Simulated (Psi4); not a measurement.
# AsH3 (arsine) at OMP2/cc-pVTZ (density fitting for correlation)

Aim: the vertical ionisation energy of AsH3 (arsine) at OMP2/cc-pVTZ (density fitting for correlation), from 2 runs. 

The results are computed with Psi4 1.11.

3 further runs of the same task are left out: 1 that didn't finish, 2 set aside as unsound or not needed.

**What is known from experiment.**

The values below, all compiled in reference works, refer to gaseous AsH₃ unless AsD₃ is named. The equilibrium As–H distance from microwave and infrared spectroscopy is 1.511 Å, with an equilibrium H–As–H angle of 92.1° [7]; this geometry is the direct counterpart of an optimised structure. Other compiled distances are 152 pm [6] and 1.5192 ± 0.002 Å, the latter being the lower end of a reported range [5]. Other values for the angle are 91.8° [8] and 91.6° [9]. A rotational constant of 3.723 cm⁻¹ is also listed [15], but it is an old value and lies below the usual B₀, near 3.75 cm⁻¹. The dipole moment is given as 0.22 D [13], which agrees with the usual value, and as 0.20 D [14], which is slightly low. The ⁷⁵As quadrupole coupling constant e²Qq is −160.1 ± 0.4 MHz in AsH₃ and −165.9 ± 0.4 MHz in AsD₃ [13]. Both are old values, and later work on AsH₃ gives a magnitude larger by roughly 2 to 3 MHz, well outside the quoted uncertainty.

The fundamentals of AsH₃ are listed as ν₁ = 2116, ν₂ = 905, ν₃ = 2123 and ν₄ = 1003 cm⁻¹ [13]. A second set, from infrared and Raman spectra of the gas, has ν₁ = 2122, ν₂ = 906 and ν₄ = 1005 cm⁻¹ [12]. For ν₁ the lower value is the closer to modern work, while both values of ν₄ are a few cm⁻¹ too high. For AsD₃ the fundamentals are ν₁ = 1523, ν₂ = 660, ν₃ = 1529 and ν₄ = 714 cm⁻¹ [13]. Anharmonicity matters most for the stretches: harmonic frequencies should lie above the observed ones by roughly 90 cm⁻¹ in AsH₃ and by about half as much in AsD₃. Ultraviolet photoelectron spectroscopy gives two sets of energies for ionisation from the 2a₁ orbital, which leaves the ion in its ²A₁ state. The adiabatic values are 9.89 ± 0.01 and 10.06 ± 0.03 eV, and the vertical ones 10.51 ± 0.01 and 10.58 ± 0.02 eV [11]. The adiabatic pair thus differs by 0.17 eV, far more than the stated uncertainties. For the ²E ion state the adiabatic and vertical energies are 11.9 ± 0.1 and 12.9 ± 0.1 eV [11]. The ultraviolet absorption of the neutral molecule has a maximum at 183 nm [10]. The enthalpy of formation from the elements at 298 K is 15.88 kcal/mol [1], also given as 15.9 kcal/mol [2]; at 0 K it is 17.70 kcal/mol [3]. The standard molar entropy at 298.15 K is 222.78 J/(mol K) [4]. The dissociation energy of the H₂As–H bond is listed as 319.2 kJ/mol [10], which is best read as a bond enthalpy near room temperature. A static well depth would be higher by roughly 20 kJ/mol, mainly because zero-point energy is lost when the bond breaks.

Sources

[1] a printed reference work, on standard thermochemical properties of inorganic compounds
[2] a printed reference work, on standard thermodynamic properties of elements and inorganic compounds
[3] a printed reference work, on standard thermochemical data for arsenic and barium compounds
[4] a printed reference work, on thermodynamic functions of common elements and compounds
[5] a printed reference work, on bonding and structure of organoarsenic and organoantimony compounds
[6] a printed reference work, on bonding and hybridisation in main-group hydrides
[7] a printed reference work, on gas-phase structures of small inorganic molecules
[8] a printed reference work, on bond lengths and angles of gas-phase molecules
[9] a printed reference work, on XH stretching frequencies of simple hydrides
[10] a printed reference work, on structure and properties of AH3 type molecules
[11] a printed reference work, on ultraviolet photoelectron ionization energies of small molecules
[12] a printed reference work, on spectroscopy and analysis of organoarsenic and related compounds
[13] a printed reference work, on properties of arsenic, antimony and bismuth trihydrides
[14] a printed reference work, on dipole moments and liquid properties of inorganic substances
[15] a printed reference work, on rotational constants and geometries of four-atomic molecules

This is context; the session makes no direct comparison.

## (1) The molecule

AsH3 has 4 atoms, charge 0, and is taken as a singlet. As SMILES, `[AsH3]`. The coordinates come from a PBE0-D4/def2-TZVP relaxation.

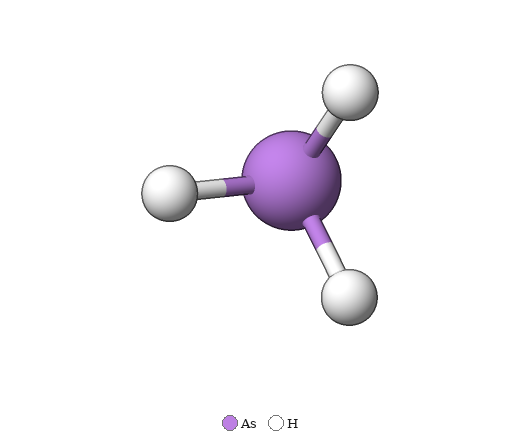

The structure, seen from a chosen angle (arsenic purple, hydrogen white).

## (2) The energy at OMP2/cc-pVTZ (density fitting for correlation)

input.inp

```
memory 1.6 GB

molecule molecule1 {
  As
  H 1 1.521686
  H 1 1.521665 2 91.98507
  H 1 1.52171 3 91.98753 2 92.058
  units angstrom
  symmetry c1
}

set basis cc-pVTZ
set puream true
set e_convergence 1e-09
set d_convergence 1e-08
set scf_type pk
set num_frozen_docc 9

energy("omp2")
```

The run is started by

```sh
$ psi4 -i input.inp -o input.out -n 1
```

input.out:

```text
[...]
  Running in c1 symmetry.
[...]
  Nuclear repulsion =   35.153178369028240
[...]
  Multiplicity = 1
[...]
  Nalpha       = 18
  Nbeta        = 18
[...]
    Number of basis functions: 85
[...]
   @RHF iter   1: -2235.12870007353331   -2.94741e+00   2.13088e-02 DIIS/ADIIS
[...]
   @RHF iter  10: -2235.97338561464085   -5.91172e-12   3.76173e-09 DIIS
[...]
    Orbital Energies [Eh]
    ---------------------
    Doubly Occupied:
       1A   -432.571805     2A    -56.296153     3A    -50.140825
       4A    -50.140825     5A    -50.140171     6A     -8.018915
       7A     -5.873308     8A     -5.873308     9A     -5.869756
      10A     -2.107643    11A     -2.107643    12A     -2.103238
      13A     -2.103238    14A     -2.100361    15A     -0.830167
      16A     -0.494782    17A     -0.494778    18A     -0.381575
[...]
  @RHF Final Energy: -2235.97338561464085
   => Energetics <=
    Nuclear Repulsion Energy =             35.1531783690282396
    One-Electron Energy =               -3186.9561457232875910
    Two-Electron Energy =                 915.8295817396185612
    Total Energy =                      -2235.9733856146403923
[...]
 Multipole Moments:
 ------------------------------------------------------------------------------------
     Multipole            Electronic (a.u.)      Nuclear  (a.u.)        Total (a.u.)
 ------------------------------------------------------------------------------------
 L = 1.  Multiply by 2.5417464519 to convert [e a0] to [Debye]
 Dipole X            :          1.4530380           -1.5351645           -0.0821265
 Dipole Y            :         -1.4016721            1.4809244            0.0792523
 Dipole Z            :         -1.3539951            1.4305289            0.0765338
 Magnitude           :                                                    0.1374158
[...]
	Warning: cc_lambda option is changed to TRUE
	For this residual convergence, default PCG convergence is:     1.00e-07
[...]
	DF-MP2 Total Energy (a.u.)         : -2236.20504271099526
[...]
	DF-MP2 Total Energy (a.u.)         : -2236.21004982034628
[...]
	DF-OMP2 Total Energy (a.u.)        : -2236.21004982034583
[...]
```

Wall time 18 s (1 thread of Intel Xeon 6975P-C (Granite Rapids), shared host); peak memory 1.1 GiB.

## (3) The doublet cation at the same level

ash3.xyz

```xyz
4
AsH3
As    -0.215800     0.487600    -0.346000
H      0.349900     0.630300     1.059400
H     -1.068000    -0.705500     0.061100
H      0.933900    -0.412500    -0.774500
```

ash3.py

```python
import psi4

psi4.set_memory(1600000000)
psi4.set_num_threads(1)
psi4.core.set_output_file('run.log', False)

with open('ash3.xyz') as f:
    atoms = ''.join(f.readlines()[2:])
m = psi4.geometry('1 2\n' + atoms + 'symmetry c1\nno_reorient\nno_com')

psi4.set_options({
    'reference': 'uhf',
    'puream': True,
    'e_convergence': 1e-09,
    'd_convergence': 1e-08,
    'scf_type': 'pk',
    'num_frozen_docc': 9,
    'maxiter': 100,
})

E = psi4.energy('omp2/cc-pVTZ')
print(f'omp2/cc-pVTZ energy: {E:.10f} Eh')
for k, v in sorted(psi4.core.scalar_variables().items()):
    print(f'{k:45s} {v:18.10f}')
```

The run is started by

```sh
$ python ash3.py
```

run.log:

```text
[...]
  Running in c1 symmetry.
[...]
  Nuclear repulsion =   35.153177936618192
[...]
  Multiplicity = 2
[...]
  Nalpha       = 18
  Nbeta        = 17
[...]
    Number of basis functions: 85
[...]
   @UHF iter   1: -2235.01121106056007   -2.82992e+00   1.95434e-02 ADIIS/DIIS
[...]
   @UHF iter  12: -2235.62737434322935   -2.31921e-11   7.96618e-09 DIIS
[...]
   @S^2 Observed:                7.551004306E-01
[...]
    Orbital Energies [Eh]
    ---------------------
    Alpha Occupied:
       1A   -432.909483     2A    -56.631605     3A    -50.478642
       4A    -50.475582     5A    -50.475582     6A     -8.356590
       7A     -6.215920     8A     -6.206593     9A     -6.206593
      10A     -2.442536    11A     -2.442536    12A     -2.442530
      13A     -2.436995    14A     -2.436995    15A     -1.150153
      16A     -0.780522    17A     -0.780517    18A     -0.745589
    Alpha Virtual:
      19A     -0.127102    20A     -0.127099    21A     -0.078649
      22A      0.061665    23A      0.066828    24A      0.066829
      25A      0.102778    26A      0.118150    27A      0.118150
[...]
  @UHF Final Energy: -2235.62737434322935
   => Energetics <=
    Nuclear Repulsion Energy =             35.1531779366181922
    One-Electron Energy =               -3175.2465817448810412
    Two-Electron Energy =                 904.4660294650335572
    Total Energy =                      -2235.6273743432293486
  UHF NO Occupations:
  HONO-2 :   16  A 1.9996938
  HONO-1 :   17  A 1.9981273
[...]
 Multipole Moments:
 ------------------------------------------------------------------------------------
     Multipole            Electronic (a.u.)      Nuclear  (a.u.)        Total (a.u.)
 ------------------------------------------------------------------------------------
 L = 1.  Multiply by 2.5417464519 to convert [e a0] to [Debye]
 Dipole X            :         12.7167350          -13.0496927           -0.3329577
 Dipole Y            :        -28.7332714           29.4855857            0.7523143
 Dipole Z            :         20.3891930          -20.9230477           -0.5338546
 Magnitude           :                                                    0.9807336
[...]
	Warning: cc_lambda option is changed to TRUE
	For this residual convergence, default PCG convergence is:     1.00e-07
[...]
	DF-SCS-MP2 Total Energy (a.u.)     : -2235.82365720061898
	DF-SOS-MP2 Total Energy (a.u.)     : -2235.82320615764911
[...]
	DF-SCS-OMP2 Total Energy (a.u.)    : -2235.82663997691134
	DF-SOS-OMP2 Total Energy (a.u.)    : -2235.80979265067299
	DF-SCS(N)-OMP2 Total Energy (a.u.) : -2235.71243236870851
[...]
	DF-OMP2 Total Energy (a.u.)        : -2235.82928226865533
[...]
```

Run time: 44 s. Hardware: 1 thread of Intel Xeon 6975P-C (Granite Rapids), shared host; peak memory 1.1 GiB.

## (4) What came out

At OMP2/cc-pVTZ (density fitting for correlation), 9 core orbitals frozen:

```
                                                                  quantity           value
                                                singlet AsH3: total energy  -2236.21005 Eh
                         singlet AsH3: HOMO energy (Hartree–Fock orbitals)       -10.38 eV
                         singlet AsH3: LUMO energy (Hartree–Fock orbitals)         3.57 eV
                       singlet AsH3: HOMO–LUMO gap (Hartree–Fock orbitals)        13.96 eV
                 singlet AsH3: correlation energy (9 core orbitals frozen)      -236.7 mEh
                                              doublet cation: total energy  -2235.82928 Eh
doublet cation: HOMO energy (Hartree–Fock orbitals) (highest over α and β)       -20.29 eV
 doublet cation: LUMO energy (Hartree–Fock orbitals) (lowest over α and β)        -8.56 eV
               doublet cation: correlation energy (9 core orbitals frozen)      -201.9 mEh
                         doublet cation: ⟨S²⟩ of the reference determinant           0.755
                        vertical ionisation energy (to the doublet cation)       10.361 eV
```

In words: The vertical ionisation energy comes to 10.36 eV (239 kcal/mol).
